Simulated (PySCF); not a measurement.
# triplet SiH4 at 4 levels

Wanted: a comparison of 4 runs (U-wB97X-V/STO-3G, UB2PLYP/STO-3G, NEVPT2(4,4)/STO-3G, UCISD/STO-3G) of triplet SiH4. Input form: a Python script.

Program for the calculation: PySCF 2.14.0.

9 further runs of the same task are left out: 9 set aside as unsound or not needed.

**What is known from experiment.**

All values here are for the gas-phase molecule and come from reference works, so they suit general comparison rather than fine tests. The Si–H bond length is given as 1.480 ± 0.005 Å [3], with 1.479 Å [1] and 1.481 Å [2] beside it.

The vibrational fundamentals include the symmetric stretch ν₁ (a₁) at 2187.0 cm⁻¹, the antisymmetric stretch ν₃ (t₂) at 2190.6 cm⁻¹ and the bend ν₄ (t₂) at 914.2 cm⁻¹ [7]. Anharmonicity puts the observed stretches roughly 80 cm⁻¹ below harmonic frequencies, far more than the gap between the two.

The standard enthalpy of formation of the gas is 34.3 kJ/mol [4]; another compilation gives 8.2 kcal/mol at 298.15 K [6], which is the same value within rounding. Relative to a static reaction energy from solid silicon and H₂, zero-point motion raises the enthalpy by about 20 kJ/mol, and thermal terms at room temperature lower it by about 10 kJ/mol.

The first ionisation energy is 11.00 ± 0.02 eV [10]. This corresponds to the adiabatic threshold; vertical ionisation lies more than 1 eV higher, because the cation distorts strongly from the tetrahedral shape.

For the Si 2p core level, Rydberg series limits in soft X-ray absorption lie at 107.2 eV (2p₃/₂) and 107.8 eV (2p₁/₂) [9]. The difference of 0.6 eV is the spin-orbit splitting. Photoelectron spectroscopy gives a Si 2p binding energy of 107.1 eV [12], slightly below both limits.

Gas-kinetic measurements give Arrhenius activation energies for hydrogen abstraction. For attack by CF₃ they are 4.9 kcal/mol with SiH₄ and 6.0 kcal/mol with SiD₄; for CH₃ they are 6.9 and 8.2 kcal/mol [8]. Deuteration thus raises the activation energy by 1.1 and 1.3 kcal/mol, in the direction expected from the lower zero-point energy of the Si–D bond. These are fitted rate parameters, not classical barrier heights.

The remaining values are less secure. The bend ν₂ (e) is listed at 974.6 cm⁻¹ [7], a little above the usual value of about 970 cm⁻¹. Stretching frequencies of 2180 cm⁻¹ (symmetric) and 2183 cm⁻¹ (antisymmetric) [1] are old and several cm⁻¹ too low. A formation enthalpy of 30.54 kJ/mol [5] is likewise an older figure, below the now usual 34 kJ/mol. The average dipole polarizability of 5.44 × 10⁻²⁴ cm³ [11] is unusually high, the usual value being about 4.8 × 10⁻²⁴ cm³.

Sources

[1] a printed reference work, on XH stretching frequencies of simple hydrides
[2] a printed reference work, on equilibrium geometries of small hydride molecules
[3] a printed reference work, on bond lengths and angles of inorganic molecules
[4] a printed reference work, on standard thermodynamic data of inorganic substances
[5] a printed reference work, on standard thermochemical data of inorganic and organic substances
[6] a printed reference work, on standard thermochemical properties of inorganic compounds
[7] a printed reference work, on vibrational frequencies of small polyatomic molecules
[8] a printed reference work, on gas-phase hydrogen abstraction by radicals from silanes
[9] a printed reference work, on synchrotron absorption and photoionization spectroscopy of molecules
[10] a printed reference work, on ionisation energies of gas-phase atoms and small molecules
[11] a printed reference work, on average electric dipole polarizabilities of molecules
[12] a printed reference work, on core-level binding energies from photoelectron spectroscopy

The runs below aren't set against these values.

**1. The molecule**

SiH4: 5 atoms, total charge 0, spin state triplet. As SMILES of the parent species, `[SiH4]`. Geometry: relaxed at PBE0-D4/def2-TZVP. That shape belongs to the parent species and isn't relaxed for this state.

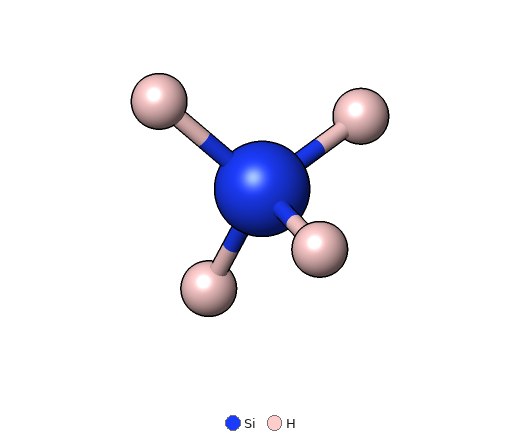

Viewed from a chosen angle; silicon blue, hydrogen pink.

**2. The energy at U-wB97X-V/STO-3G (run 1)**

job.py reads:

```python
from pyscf import gto, dft

mol = gto.Mole()
mol.atom = '''
Si     0.000000     0.000000    -0.000189
H      1.828499    -1.300887     1.683557
H     -2.515225     0.084849     1.239660
H     -0.198610    -1.398964    -2.423763
H      0.885337     2.615003    -0.499266
'''
mol.spin = 2
mol.basis = 'sto-3g'
mol.charge = 0
mol.max_memory = 1860
mol.unit = 'bohr'
mol.verbose = 3
mol.build()

mf = dft.UKS(mol, xc='wb97x-v')
mf.conv_tol = 1e-10
mf.nlcgrids.level = 1
mf.grids.level = 5
mf.kernel()
if not mf.converged:
    mf = mf.newton().run(mf.mo_coeff, mf.mo_occ)

etot = mf.e_tot
print(f'total energy: {etot:.8f} hartree')
```

On the command line:

```sh
$ OMP_NUM_THREADS=1 python job.py
```

Standard output:

```text
WARN: HOMO 0.29669763297142 >= LUMO -0.370684033839278

WARN: HOMO 0.123342182430545 >= LUMO -0.147251446044418

WARN: HOMO 0.126647201978196 >= LUMO -0.101651796860908

WARN: HOMO 0.116315172342012 >= LUMO -0.0873271675421803

WARN: HOMO 0.116077581054535 >= LUMO -0.0811841425164403

WARN: HOMO 0.116274896011833 >= LUMO -0.0798203520416357

WARN: HOMO 0.116848133910373 >= LUMO -0.0805995266810937

WARN: HOMO 0.117872820014094 >= LUMO -0.0758056911504188

WARN: HOMO 0.121903448425728 >= LUMO -0.0791644869204207

WARN: HOMO 0.119459637298605 >= LUMO -0.0768418554820235

WARN: HOMO 0.120367815790597 >= LUMO -0.0773451359723319

WARN: HOMO 0.119767925725703 >= LUMO -0.0770509203930506

WARN: HOMO 0.11998092511861 >= LUMO -0.0772562202303494

WARN: HOMO 0.120010066448009 >= LUMO -0.0772647294621114

WARN: HOMO 0.119986297311167 >= LUMO -0.0772530544939246

WARN: HOMO 0.119983560192929 >= LUMO -0.0772514440626618

WARN: HOMO 0.119983252427253 >= LUMO -0.077252328187969

WARN: HOMO 0.119983234924849 >= LUMO -0.0772522594305214

converged SCF energy = -287.967582568446  <S^2> = 2.000485  2S+1 = 3.0003233
total energy: -287.96758257 hartree
```

Wall time 22 s (1 thread of Arm Neoverse V1, shared host); peak memory 0.18 GiB.

**3. The energy at UB2PLYP/STO-3G (run 2)**

job.py reads:

```python
from pyscf import gto, dft, mp

molecule = gto.M(
    atom=[
    ('Si', (-0.000000, 0.000000, -0.000100)),
    ('H', (0.967600, -0.688400, 0.890900)),
    ('H', (-1.331000, 0.044900, 0.656000)),
    ('H', (-0.105100, -0.740300, -1.282600)),
    ('H', (0.468500, 1.383800, -0.264200)),
],
    verbose=3,
    max_memory=1860,
    charge=0,
    basis='sto-3g',
    spin=2,
)

mf = dft.UKS(molecule, xc='0.53*HF + 0.47*B88, 0.73*LYP')
mf.grids.level = 5
mf.conv_tol = 1e-10
mf.kernel()
if not mf.converged:
    mf = mf.newton().run(mf.mo_coeff, mf.mo_occ)

pt = mp.MP2(mf, frozen=5).run()
e_final = mf.e_tot + 0.27 * pt.e_corr
print('PT2 part  %.8f' % (0.27 * pt.e_corr))
print('Final energy', e_final)
```

On the command line:

```sh
$ OMP_NUM_THREADS=1 python job.py
```

Standard output:

```text
WARN: HOMO 0.284874858808577 >= LUMO -0.353300251839962

WARN: HOMO 0.165263974559354 >= LUMO -0.16856587390025

WARN: HOMO 0.171093135960625 >= LUMO -0.120047372858779

WARN: HOMO 0.158456337739434 >= LUMO -0.105184693559856

WARN: HOMO 0.157799389629727 >= LUMO -0.101008866664986

WARN: HOMO 0.157921041858979 >= LUMO -0.101379599030004

WARN: HOMO 0.158093491355573 >= LUMO -0.100572846765962

WARN: HOMO 0.164876292322185 >= LUMO -0.102310234625758

WARN: HOMO 0.160495950121004 >= LUMO -0.0970221650024407

WARN: HOMO 0.162138656996747 >= LUMO -0.0985150437461214

WARN: HOMO 0.161716071975228 >= LUMO -0.098117897456066

WARN: HOMO 0.161678966914418 >= LUMO -0.0980807441441909

WARN: HOMO 0.161687937467295 >= LUMO -0.0980801916342241

WARN: HOMO 0.161695357474839 >= LUMO -0.0980913687148353

WARN: HOMO 0.161693475473058 >= LUMO -0.09808598847189

WARN: HOMO 0.161693410465343 >= LUMO -0.098085969669784

WARN: HOMO 0.161693447913593 >= LUMO -0.0980858921548536

converged SCF energy = -287.843213328341  <S^2> = 2.0005447  2S+1 = 3.0003631
E(UMP2) = -287.912188266318  E_corr = -0.0689749379776588
E(SCS-UMP2) = -287.925142166454  E_corr = -0.08192883811317
PT2 part  -0.01862323
Final energy -287.86183656159466
```

Wall time 4.2 s (1 thread of Arm Neoverse V1, shared host); peak memory 0.18 GiB.

**4. The energy at NEVPT2(4,4)/STO-3G (run 3)**

run.py reads:

```python
import numpy
from pyscf import gto, scf, mp, mcscf, mrpt

system = gto.M(
    atom='''
Si     0.000000     0.000000    -0.000189
H      1.828499    -1.300887     1.683557
H     -2.515225     0.084849     1.239660
H     -0.198610    -1.398964    -2.423763
H      0.885337     2.615003    -0.499266
''',
    verbose=3,
    basis='sto-3g',
    max_memory=1860,
    unit='bohr',
    spin=2,
    charge=0,
)

mf = system.ROHF()
mf.conv_tol = 1e-10
mf.kernel()
if not mf.converged:
    mf = mf.newton().run(mf.mo_coeff, mf.mo_occ)

pt = mp.MP2(scf.addons.convert_to_uhf(mf)).run()
noons, natorbs = mcscf.addons.make_natural_orbitals(pt)
print('natural occupations', numpy.round(noons[:40], 4))
cas = mcscf.CASSCF(mf, 4, 4)
cas.fix_spin_(ss=2.0)
cas.natorb = True
cas.kernel(natorbs)
e_pt2 = mrpt.NEVPT(cas).kernel()
e_final = cas.e_tot + e_pt2
print('Final energy', e_final)
```

On the command line:

```sh
$ OMP_NUM_THREADS=1 python run.py
```

Standard output:

```text
converged SCF energy = -287.402619865053
E(UMP2) = -287.44936011415  E_corr = -0.0467402490967942
E(SCS-UMP2) = -287.457172383845  E_corr = -0.054552518792094
natural occupations [2.     2.     1.9998 1.9998 1.9997 1.9909 1.987  1.9776 1.0151 0.9843
 0.0198 0.0133 0.0127]
CASSCF energy = -287.469905357628
CASCI E = -287.469905357628  E(CI) = -3.56614475556870  S^2 = 2.0000000
Sr    (-1)',   E = -0.00013914459544
Si    (+1)',   E = -0.00057616756239
Sijrs (0)  ,   E = -0.01615269929458
Sijr  (+1) ,   E = -0.00361602038408
Srsi  (-1) ,   E = -0.00400946898710
Srs   (-2) ,   E = -0.00105618128782
Sij   (+2) ,   E = -0.00093195881422
Sir   (0)' ,   E = -0.00175995875646
Nevpt2 Energy = -0.028241599682094
Final energy -287.4981469573101
```

Run time: 0.87 s. Hardware: 1 thread of Arm Neoverse V1, shared host; peak memory 0.12 GiB.

**5. A single-point energy at UCISD/STO-3G (run 4)**

run.py reads:

```python
from pyscf import gto, ci

mol = gto.M(
    atom='''
Si   0.000000   0.000000  -0.000100
H    0.967600  -0.688400   0.890900
H   -1.331000   0.044900   0.656000
H   -0.105100  -0.740300  -1.282600
H    0.468500   1.383800  -0.264200
''',
    verbose=4,
    max_memory=1860,
    basis='sto-3g',
    spin=2,
    charge=0,
)

mf = mol.UHF()
mf.conv_tol = 1e-10
mf.kernel()
if not mf.converged:
    mf = mf.newton().run(mf.mo_coeff, mf.mo_occ)

cisd = ci.CISD(mf, frozen=5)
cisd.kernel()
e_final = cisd.e_tot
print('E(%s) = %.9f' % ('CISD', e_final))
```

On the command line:

```sh
$ OMP_NUM_THREADS=1 python run.py
```

Standard output:

```text
PySCF version 2.14.0

[... 41 lines left out ...]
[... the frontier-level lines of each cycle are left out ...]
[... 17 lines left out ...]
[... 17 lines left out ...]
[... 17 lines left out ...]
[... 17 lines left out ...]
[... 17 lines left out ...]
[... 1 line left out ...]
cycle= 16 E= -287.402945662839  delta_E= -1.47e-10  |g|= 3.38e-06  |ddm|= 7.3e-05


cycle= 17 E= -287.402945662919  delta_E= -8e-11  |g|= 1.3e-06  |ddm|= 6.64e-05


Extra cycle  E= -287.402945662926  delta_E= -6.08e-12  |g|= 1.1e-06  |ddm|= 9.21e-06
converged SCF energy = -287.402945662926  <S^2> = 2.0019235  2S+1 = 3.0012821

******** <class 'pyscf.ci.ucisd.UCISD'> ********
CISD nocc = (np.int64(5), np.int64(3)), nmo = (8, 8)
frozen orbitals 5
max_cycle = 50
direct = 0
conv_tol = 1e-09
max_cycle = 50
max_space = 12
lindep = 0
nroots = 1
Init t2, MP2 energy = -0.043906612560416
UCISD converged
E(UCISD) = -287.4989193384278  E_corr = -0.09597367550231083
E(CISD) = -287.498919338
```

Run time: 0.84 s. Hardware: 1 thread of Arm Neoverse V1, shared host; peak memory 0.12 GiB.

**6. The series**

| run | level | nlc grid | frozen core orbitals | energy (Eh) | dipole moment (D) of the reference | ⟨S²⟩ | wall time |
| --- | --- | --- | --- | --- | --- | --- | --- |
| 1 | U-wB97X-V/STO-3G | 1 | – | -287.967583 | 0.36 | 2.000 | 22 s |
| 2 | UB2PLYP/STO-3G | – | 5 | -287.861837 | 0.41 | 2.001 | 4.2 s |
| 3 | NEVPT2(4,4)/STO-3G | – | – | -287.498147 | 0.65 | – | 0.87 s |
| 4 | UCISD/STO-3G | – | 5 | -287.498919 | 0.67 | 2.002 | 0.84 s |

**7. Results**

| quantity | value |
| --- | --- |
| run 4: total energy | -287.49892 Eh |
| run 4: dipole moment (Hartree–Fock density) | 0.67 D |
| run 4: correlation energy (5 core orbitals frozen) | -96.0 mEh |
| run 4: ⟨S²⟩ of the reference determinant | 2.002 |

**Reading.** Totals of different functionals can't be ranked against each other. In runs 1, 2, 3, 4 the basis is minimal, so the values are rough. All runs together took 28 s, the longest 22 s.
